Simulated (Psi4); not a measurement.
# SiH2 (SMILES [H][Si][H]): levels of theory compared

Wanted: a comparison of 4 runs (HF-D3M(BJ)/pcseg-3, HF/pcseg-3, B3LYP/6-31G*, B3LYP/6-311+G**) of SiH2. 

Program for the calculation: Psi4 1.11.

6 further runs of the same task are left out: 1 that didn't finish, 5 set aside as unsound or not needed.

**What is known from experiment.**

Silylene is a bent molecule with a singlet ground state, in which silicon keeps a lone pair of largely s character and binds the two hydrogens mainly through its p orbitals, so that the H–Si–H angle lies close to a right angle. Reference works give this angle as 92.5° [1] and, for the effective r₀ structure, 92.1° [4]; the Si–H bond length is given as 0.1516 nm [1].

The compiled rotational constants of the ground vibrational level are A₀ = 8.096 cm⁻¹, B₀ = 7.021 cm⁻¹ and C₀ = 3.700 cm⁻¹ [4]. Zero-point motion lowers them slightly, by roughly 2% or less, from the constants of the static equilibrium geometry.

The lone pair also governs the lowest singlet excitation, Ã ¹B₁ ← X̃¹A₁, which promotes one of its electrons into the empty out-of-plane p orbital. Laser-induced fluorescence in silane or disilane plasmas uses excitation at 580 nm [5]. This wavelength pumps a single vibronic band, and is neither an absorption maximum nor a vertical excitation energy.

For the energy of forming the molecule from the elements, a reference work gives an enthalpy of 273 ± 2 kJ/mol for the singlet at 298 K [3]. Older compiled values are lower: kinetic work is quoted at 243, 248, 254 ± 5 and 256 ± 5 kJ/mol [1], and another compilation gives 245.2 ± 15 kJ/mol at 298 K [2]. Later work supports a value near 273 kJ/mol, which is therefore the one to set beside a calculation. The comparison requires the singlet state, since the triplet lies well above it. As compiled figures, these values suit a general check of structure and energetics better than a fine test of method.

Sources

[1] a printed reference work, on structures and heats of formation of silylenes
[2] a printed reference work, on heats of formation of free radicals
[3] a printed reference work, on enthalpies of formation of free radicals
[4] a printed reference work, on rotational constants and geometry of small molecules
[5] a printed reference work, on laser-induced fluorescence detection of plasma species

This is context; the session makes no direct comparison.

### Step 1. The system as given

SiH2 has 3 atoms, charge 0, and is taken as a singlet. As SMILES, `[H][Si][H]`. The shape is that of a GFN2-xTB optimisation.

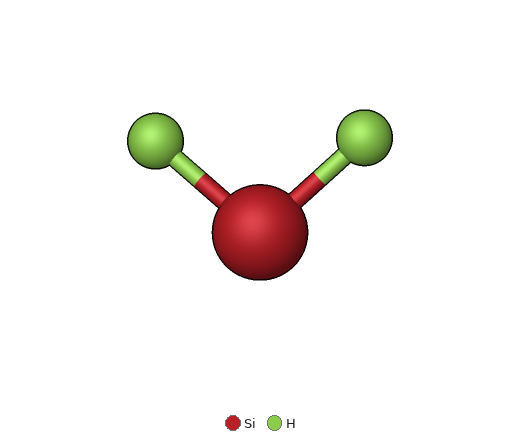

The structure, seen from a chosen angle (silicon red, hydrogen green).

### Step 2. The charge distribution at HF-D3M(BJ)/pcseg-3 (density fitting) (run 1)

Contents of h2si.inp:

```
memory 1.6 GB

molecule {
  0 1
  Si
  H 1 1.485751
  H 1 1.48522 2 97.06744
}

set basis pcseg-3
set reference rhf
set scf_type disk_df

energy_value, wavefunction = energy("hf-d3mbj2b", return_wfn=True)
oeprop(wavefunction, "MBIS_CHARGES", "NO_OCCUPATIONS", "LOWDIN_CHARGES", title="HF-D3MBJ2B")
```

Started as:

```console
$ psi4 -i h2si.inp -o h2si.out -n 1
```

h2si.out:

```text
[...]
  Running in cs symmetry.
[...]
  Nuclear repulsion =   10.212186708768453
[...]
  Multiplicity = 1
[...]
  Nalpha       = 8
  Nbeta        = 8
[...]
    Number of basis functions: 130
[...]
   @DF-RHF iter   1:  -290.04251880306106   -5.58928e-01   1.27214e-03 DIIS/ADIIS
[...]
   @DF-RHF iter   6:  -290.05362617364972   -1.13442e-07   4.20829e-07 DIIS
[...]
    Orbital Energies [Eh]
    ---------------------
    Doubly Occupied:
       1Ap   -68.737508     2Ap    -6.129554     1App   -4.232936
       3Ap    -4.231570     4Ap    -4.231074     5Ap    -0.680322
       6Ap    -0.474034     7Ap    -0.330994
[...]
  @DF-RHF Final Energy:  -290.05362617364972
   => Energetics <=
    Nuclear Repulsion Energy =             10.2121867087684528
    One-Electron Energy =                -422.3854006741890998
    Two-Electron Energy =                 122.1447278888198014
    Total Energy =                       -290.0536261736497181
[...]
 Multipole Moments:
 ------------------------------------------------------------------------------------
     Multipole            Electronic (a.u.)      Nuclear  (a.u.)        Total (a.u.)
 ------------------------------------------------------------------------------------
 L = 1.  Multiply by 2.5417464519 to convert [e a0] to [Debye]
 Dipole X            :          1.1291999           -1.2878278           -0.1586280
 Dipole Y            :          0.9988510           -1.1384873           -0.1396363
 Dipole Z            :          0.0000000            0.0000000            0.0000000
 Magnitude           :                                                    0.2113318
[...]
```

It took 6.9 s on 1 thread of AMD EPYC 7R43 (Zen 3), shared host; peak memory 0.28 GiB.

Atomic charges (e):

| atom | Löwdin | MBIS |
| --- | --- | --- |
| Si1 | +0.642 | +0.400 |
| H2 | -0.321 | -0.200 |
| H3 | -0.321 | -0.200 |

### Step 3. Energy and one-electron properties at HF/pcseg-3 (density fitting) (run 2)

Contents of h2si.dat:

```
memory 1600 MB

molecule system {
  Si
  H 1 1.485751
  H 1 1.48522 2 97.06744
}

set {
  reference rhf
  scf_type disk_df
}

e_tot, wfn = energy('scf/pcseg-3', return_wfn=True)
oeprop(wfn, 'MBIS_CHARGES', 'NO_OCCUPATIONS', 'LOWDIN_CHARGES')
```

Started as:

```console
$ psi4 h2si.dat h2si.out -n 1
```

h2si.out:

```text
[...]
  Running in cs symmetry.
[...]
  Nuclear repulsion =   10.212186708768453
[...]
  Multiplicity = 1
[...]
  Nalpha       = 8
  Nbeta        = 8
[...]
    Number of basis functions: 130
[...]
   @DF-RHF iter   1:  -290.01737870601221   -5.58928e-01   1.27214e-03 DIIS/ADIIS
[...]
   @DF-RHF iter   6:  -290.02848607660087   -1.13442e-07   4.20829e-07 DIIS
[...]
    Orbital Energies [Eh]
    ---------------------
    Doubly Occupied:
       1Ap   -68.737508     2Ap    -6.129554     1App   -4.232936
       3Ap    -4.231570     4Ap    -4.231074     5Ap    -0.680322
       6Ap    -0.474034     7Ap    -0.330994
[...]
  @DF-RHF Final Energy:  -290.02848607660087
   => Energetics <=
    Nuclear Repulsion Energy =             10.2121867087684528
    One-Electron Energy =                -422.3854006741890998
    Two-Electron Energy =                 122.1447278888198014
    Total Energy =                       -290.0284860766008705
[...]
 Multipole Moments:
 ------------------------------------------------------------------------------------
     Multipole            Electronic (a.u.)      Nuclear  (a.u.)        Total (a.u.)
 ------------------------------------------------------------------------------------
 L = 1.  Multiply by 2.5417464519 to convert [e a0] to [Debye]
 Dipole X            :          1.1291999           -1.2878278           -0.1586280
 Dipole Y            :          0.9988510           -1.1384873           -0.1396363
 Dipole Z            :          0.0000000            0.0000000            0.0000000
 Magnitude           :                                                    0.2113318
[...]
```

Wall time 4.2 s (1 thread of AMD EPYC 7R43 (Zen 3), shared host); peak memory 0.28 GiB.

Atomic charges (e):

| atom | Löwdin | MBIS |
| --- | --- | --- |
| Si1 | +0.642 | +0.400 |
| H2 | -0.321 | -0.200 |
| H3 | -0.321 | -0.200 |

Run 3 isn't shown in full; the table further down has it.

### Step 4. Energy and gradient at B3LYP/6-311+G(d,p) (run 4)

Contents of job.py:

```python
import psi4

psi4.set_memory('1600 MB')
psi4.set_num_threads(1)
psi4.set_output_file('run.log', False)

m = psi4.geometry("""
0 1
Si     0.00986437    -0.01542017    -1.23909342
H      2.09803064    -0.03781342     0.63761249
H     -2.10789501     0.05323358     0.60148093
units bohr
symmetry c1
no_reorient
no_com
""")

options = {'basis': '6-311+G**', 'puream': True, 'e_convergence': 1e-09, 'd_convergence': 1e-08, 'scf_type': 'pk', 'dft_radial_points': 99, 'dft_spherical_points': 590}
psi4.set_options(options)

E, wfn = psi4.gradient('b3lyp', molecule=m, return_wfn=True)
psi4.oeprop(wfn, 'QUADRUPOLE', 'DIPOLE', 'WIBERG_LOWDIN_INDICES', title='B3LYP')
print('gradient / Eh bohr^-1')
print(E.np.round(6))
print(f'energy = {wfn.energy():.10f} Eh')
```

Started as:

```console
$ python job.py
```

run.log:

```text
[...]
  Running in c1 symmetry.
[...]
  Nuclear repulsion =   10.212188836349499
[...]
  Multiplicity = 1
[...]
  Nalpha       = 8
  Nbeta        = 8
[...]
    Number of basis functions: 42
[...]
   @RKS iter   1:  -290.60485249118489   -3.43278e-01   7.64536e-03 ADIIS/DIIS
[...]
   @RKS iter   8:  -290.63873938929885   -9.26548e-12   4.07295e-09 DIIS
[...]
    Orbital Energies [Eh]
    ---------------------
    Doubly Occupied:
       1A    -66.119629     2A     -5.289914     3A     -3.654279
       4A     -3.645252     5A     -3.642431     6A     -0.517561
       7A     -0.345413     8A     -0.237555
[...]
  @RKS Final Energy:  -290.63873938929885
   => Energetics <=
    Nuclear Repulsion Energy =             10.2121888363494993
    One-Electron Energy =                -422.3759463071550613
    Two-Electron Energy =                 138.9473924438490826
    DFT Exchange-Correlation Energy =     -17.4223743623424241
    Empirical Dispersion Energy =           0.0000000000000000
    VV10 Nonlocal Energy =                  0.0000000000000000
    Total Energy =                       -290.6387393892988484
[...]
  -Total Gradient:
     Atom            X                  Y                   Z
    ------   -----------------  -----------------  -----------------
       1       -0.000338727153     0.000310244326     0.024681172480
       2       -0.005883353030    -0.000023325490    -0.012329705183
       3        0.006222085269    -0.000286918534    -0.012351433634
[...]
 Multipole Moments:
 ------------------------------------------------------------------------------------
     Multipole            Electronic (a.u.)      Nuclear  (a.u.)        Total (a.u.)
 ------------------------------------------------------------------------------------
 L = 1.  Multiply by 2.5417464519 to convert [e a0] to [Debye]
 Dipole X            :         -0.1303258            0.1282368           -0.0020890
 Dipole Y            :          0.2030871           -0.2004622            0.0026249
 Dipole Z            :         16.3184138          -16.1082145            0.2101994
 Magnitude           :                                                    0.2102261
 L = 2.  Multiply by 1.3450342976 to convert [e a0^2] to [Debye ang]
 Quadrupole XX       :        -20.9043234            8.8463162          -12.0580072
 Quadrupole XY       :          0.2600144           -0.1936741            0.0663404
[...]
```

The script printed:

```text
gradient / Eh bohr^-1
[[-3.3900e-04  3.1000e-04  2.4681e-02]
 [-5.8830e-03 -2.3000e-05 -1.2330e-02]
 [ 6.2220e-03 -2.8700e-04 -1.2351e-02]]
energy = -290.6387393893 Eh
```

It took 6.6 s on 1 thread of AMD EPYC 7R43 (Zen 3), shared host; peak memory 0.39 GiB.

### Step 5. Overview of the runs

| run | level | task | integrals | energy (Eh) | dipole moment (D) | HOMO energy (eV) | LUMO energy (eV) | wall time |
| --- | --- | --- | --- | --- | --- | --- | --- | --- |
| 1 | HF-D3M(BJ)/pcseg-3 (density fitting) | properties | disk_df | -290.053626 | 0.54 | -9.01 | 0.01 | 6.9 s |
| 2 | HF/pcseg-3 (density fitting) | properties | disk_df | -290.028486 | 0.54 | -9.01 | 0.01 | 4.2 s |
| 3 | B3LYP/6-31G* (spherical functions) | gradient | pk | -290.609396 | 0.76 | -6.35 | -3.21 | 5.4 s |
| 4 | B3LYP/6-311+G** | gradient | pk | -290.638739 | 0.53 | -6.46 | -3.33 | 6.6 s |

### Step 6. Summary of results

| quantity | value |
| --- | --- |
| run 4: total energy | -290.63874 Eh |
| run 4: dipole moment | 0.53 D |
| run 4: HOMO energy | -6.46 eV |
| run 4: LUMO energy | -3.33 eV |
| run 4: HOMO–LUMO gap | 3.13 eV |
| run 4: largest force on an atom | 1.269 eV/Å |

**Reading.** The dipole moment (its size) runs from 0.53 D (B3LYP/6-311+G**) to 0.76 D (B3LYP/6-31G*). The HOMO–LUMO gap runs from 3.13 eV (B3LYP/6-311+G**) to 9.02 eV (HF-D3M(BJ)/pcseg-3). The two ends differ in method and basis. All runs together took 23 s, the longest 6.9 s.
